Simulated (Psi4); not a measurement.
# GeH3F (fluorogermane): CCSD/cc-pVDZ-DK (sfX2C, density fitting, density fitting for correlation)

Aim: the electrostatic solvation energy at fixed shape (IEF-PCM, chlorobenzene) of GeH3F (fluorogermane) at CCSD/cc-pVDZ-DK (sfX2C, density fitting, density fitting for correlation), from 2 runs. 

The results are computed with Psi4 1.11.

1 further run of the same task is left out (set aside as unsound or not needed).

**Experimental background.**

Vibrational spectroscopy of the gas gives all six fundamentals of this C₃ᵥ molecule, here as compiled values. The Ge–H stretches lie at 2120.6 cm⁻¹ (ν₁, a₁) and 2131.8 cm⁻¹ (ν₄, e) [1]. The GeH₃ deformations follow at 859.0 cm⁻¹ (ν₂, a₁) and 874.2 cm⁻¹ (ν₅, e), the Ge–F stretch at 689.1 cm⁻¹ (ν₃, a₁) and the GeH₃ rock at 642.5 cm⁻¹ (ν₆, e) [1]. These are observed fundamentals, so they include anharmonicity. It matters most for the Ge–H stretches, where harmonic wavenumbers lie higher by very roughly 70 cm⁻¹.

Microwave and infrared spectroscopy together give a Ge–F bond length of 1.732 Å in the gas, also a compiled value [2]. Zero-point motion generally makes a bond length derived from rotational constants slightly longer than the equilibrium one, here by perhaps a few thousandths of an ångström.

Photoelectron spectroscopy of the gas gives a compiled vertical ionisation energy of 12.3 eV for the 2e orbital [3]. The label counts valence orbitals only, since an all-electron numbering would also include e orbitals of the germanium core. The matching calculated quantity is the energy difference between cation and neutral molecule, both at the neutral geometry; an adiabatic value would also include the relaxation of the cation.

Sources

[1] a printed reference work, on vibrational frequencies of small polyatomic molecules
[2] a printed reference work, on gas-phase molecular structures, bond lengths and angles
[3] a printed reference work, on photoelectron ionization energies of small inorganic molecules

This is context; the session makes no direct comparison.

**1. The system as given**

GeH3F: 5 atoms, total charge 0, spin state singlet. SMILES: `[F][GeH3]`. The coordinates come from a PBE0-D4/def2-TZVP relaxation.

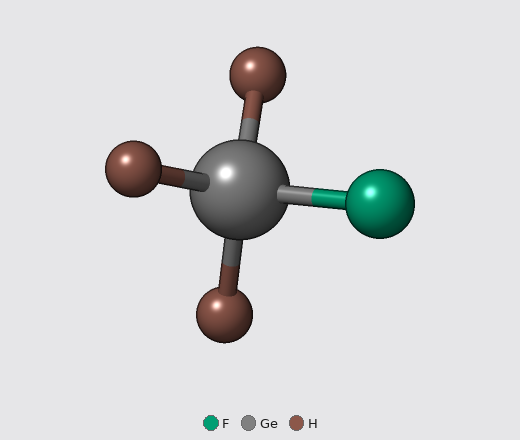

Viewed from a chosen angle; fluorine teal, germanium grey, hydrogen brown.

**2. The energy at CCSD/cc-pVDZ-DK (sfX2C, density fitting, density fitting for correlation)**

The input, job.in:

```
memory 1600 mb

molecule geom {
  F
  Ge 1 1.741819
  H 2 1.53326 1 106.24363
  H 2 1.533294 3 112.48351 1 -115.84289
  H 2 1.533254 3 112.49439 4 -128.29267
  units angstrom
  symmetry c1
  no_reorient
  no_com
}

set globals {
  basis        cc-pVDZ-DK
  reference    rhf
  freeze_core  true
  scf_type     df
  cc_type      df
  relativistic x2c
}

result, w = energy('ccsd', return_wfn=True)
print_variables()
```

Command:

```console
$ psi4 -i job.in -o job.out -n 1
```

job.out:

```text
[...]
  Running in c1 symmetry.
[...]
  Nuclear repulsion =  126.699041272577276
[...]
  Multiplicity = 1
[...]
  Nalpha       = 22
  Nbeta        = 22
[...]
    Number of basis functions: 56
[...]
    WARNING: The X2C and Dirac Hamiltonians have substatially different eigenvalues!
             This is probably caused by the recontraction of the basis set.
[...]
   @DF-RHF iter   1: -2197.75069903265148   -3.83540e+00   1.88285e-02 DIIS/ADIIS
[...]
   @DF-RHF iter  10: -2198.29957381703662   -1.45519e-11   6.31565e-09 DIIS
[...]
    Orbital Energies [Eh]
    ---------------------
    Doubly Occupied:
       1A   -410.846348     2A    -53.465507     3A    -46.561485
       4A    -46.560903     5A    -46.560902     6A    -26.276113
       7A     -7.441242     8A     -5.252998     9A     -5.250178
      10A     -5.250178    11A     -1.657291    12A     -1.639365
      13A     -1.639365    14A     -1.634183    15A     -1.634182
      16A     -1.519548    17A     -0.769454    18A     -0.618246
      19A     -0.618246    20A     -0.596081    21A     -0.483550
      22A     -0.483517
[...]
  @DF-RHF Final Energy: -2198.29957381703662
   => Energetics <=
    Nuclear Repulsion Energy =            126.6990412725772757
    One-Electron Energy =               -3316.4794680149429951
    Two-Electron Energy =                 991.4808529253291454
    Total Energy =                      -2198.2995738170366167
[...]
 Multipole Moments:
 ------------------------------------------------------------------------------------
     Multipole            Electronic (a.u.)      Nuclear  (a.u.)        Total (a.u.)
 ------------------------------------------------------------------------------------
 L = 1.  Multiply by 2.5417464519 to convert [e a0] to [Debye]
 Dipole X            :         -0.0005810            0.0003718           -0.0002092
 Dipole Y            :          0.0004606           -0.0003010            0.0001596
 Dipole Z            :          0.6396334            0.3625582            1.0021915
 Magnitude           :                                                    1.0021916
[...]
      * MP2 total energy:                 -2198.613419282562
[...]
      * CCSD total energy:                -2198.636463124748
[...]
```

Wall time 6.6 s (1 thread of AMD EPYC 7B13 (Zen 3), shared host); peak memory 0.4 GiB.

**3. The energy at CCSD/cc-pVDZ-DK (sfX2C, density fitting, density fitting for correlation, IEF-PCM chlorobenzene)**

The input, job.inp:

```
memory 1.6 GB

molecule molecule1 {
  0 1
  F     -1.97759839     0.89629710     2.19623970
  Ge     0.12887932    -0.07861261    -0.13757206
  H      2.51522547    -0.96753978     1.24457363
  H     -1.18637006    -2.22609737    -1.57074035
  H      0.61434996     2.23667984    -1.81054660
  units au
  symmetry c1
  no_reorient
  no_com
}

set basis cc-pVDZ-DK
set reference rhf
set freeze_core true
set scf_type df
set cc_type df
set relativistic x2c
set pcm true

pcm = {
  Units = Angstrom
  Medium {
    SolverType = IEFPCM
    Solvent = Chlorobenzene
  }
  Cavity {
    Type = GePol
    RadiiSet = UFF
    Scaling = False
    Area = 0.3
    Mode = Implicit
  }
}

energy("ccsd")
```

Command:

```console
$ psi4 job.inp job.out -n 1
```

job.out:

```text
[...]
  Running in c1 symmetry.
[...]
  Nuclear repulsion =  126.699030089755894
[...]
  Multiplicity = 1
[...]
  Nalpha       = 22
  Nbeta        = 22
[...]
    Number of basis functions: 56
[...]
    WARNING: The X2C and Dirac Hamiltonians have substatially different eigenvalues!
             This is probably caused by the recontraction of the basis set.
[...]
   @DF-RHF iter   1: -2197.76375076801196   -3.84804e+00   1.87443e-02 ADIIS/DIIS
[...]
   @DF-RHF iter  10: -2198.30615244840419   -1.54614e-11   7.44287e-09 DIIS
[...]
    Orbital Energies [Eh]
    ---------------------
    Doubly Occupied:
       1A   -410.835730     2A    -53.454726     3A    -46.550785
       4A    -46.550089     5A    -46.550088     6A    -26.279907
       7A     -7.430364     8A     -5.242349     9A     -5.239125
      10A     -5.239122    11A     -1.648690    12A     -1.628439
      13A     -1.628436    14A     -1.623053    15A     -1.623051
      16A     -1.523567    17A     -0.762436    18A     -0.623337
      19A     -0.623327    20A     -0.596668    21A     -0.471459
      22A     -0.471383
[...]
  @DF-RHF Final Energy: -2198.30615244840419
   => Energetics <=
    Nuclear Repulsion Energy =            126.6990300897558939
    One-Electron Energy =               -3316.4495637314221312
    Two-Electron Energy =                 991.4515279403071872
    PCM Polarization Energy =              -0.0071467470454017
    Total Energy =                      -2198.3061524484041911
[...]
 Multipole Moments:
 ------------------------------------------------------------------------------------
     Multipole            Electronic (a.u.)      Nuclear  (a.u.)        Total (a.u.)
 ------------------------------------------------------------------------------------
 L = 1.  Multiply by 2.5417464519 to convert [e a0] to [Debye]
 Dipole X            :         12.4613540          -11.7310419            0.7303121
 Dipole Y            :         -4.9315089            4.5941131           -0.3373959
 Dipole Z            :        -14.0363449           13.2271381           -0.8092069
 Magnitude           :                                                    1.1410554
[...]
      * MP2 total energy:                 -2198.619210332971
[...]
      * CCSD total energy:                -2198.642306510189
[...]
```

Standard output:

```text
S matrix is not positive-definite!
Consider changing the average area of the cavity finite elements.
Normally an error, this has been commuted to a warning via patch.
Please report this issue:

S matrix is not positive-definite!
Consider changing the average area of the cavity finite elements.
Normally an error, this has been commuted to a warning via patch.
Please report this issue:
```

It took 11 s on 1 thread of AMD EPYC 7B13 (Zen 3), shared host; peak memory 0.41 GiB.

**4. Summary of results**

Level: CCSD/cc-pVDZ-DK (sfX2C, density fitting, density fitting for correlation), 10 core orbitals frozen.

| quantity | value |
| --- | --- |
| gas phase: total energy | -2198.63646 Eh |
| gas phase: HOMO energy (Hartree–Fock orbitals) | -13.16 eV |
| gas phase: LUMO energy (Hartree–Fock orbitals) | 3.35 eV |
| gas phase: HOMO–LUMO gap (Hartree–Fock orbitals) | 16.50 eV |
| gas phase: correlation energy (10 core orbitals frozen) | -336.9 mEh |
| gas phase: T1 diagnostic | 0.010 |
| IEF-PCM, chlorobenzene: total energy | -2198.64231 Eh |
| IEF-PCM, chlorobenzene: HOMO energy (Hartree–Fock orbitals) | -12.83 eV |
| IEF-PCM, chlorobenzene: LUMO energy (Hartree–Fock orbitals) | 3.69 eV |
| IEF-PCM, chlorobenzene: HOMO–LUMO gap (Hartree–Fock orbitals) | 16.52 eV |
| IEF-PCM, chlorobenzene: correlation energy (10 core orbitals frozen) | -336.2 mEh |
| IEF-PCM, chlorobenzene: solvent term in the energy | -18.8 kJ/mol |
| IEF-PCM, chlorobenzene: T1 diagnostic | 0.013 |
| energy change from gas to solvent at fixed shape | -0.159 eV |

The solvent model (IEF-PCM, chlorobenzene) lowers the energy by 0.16 eV (−15.3 kJ/mol) at the same shape. It holds the electrostatic part alone, without cavity or dispersion terms.
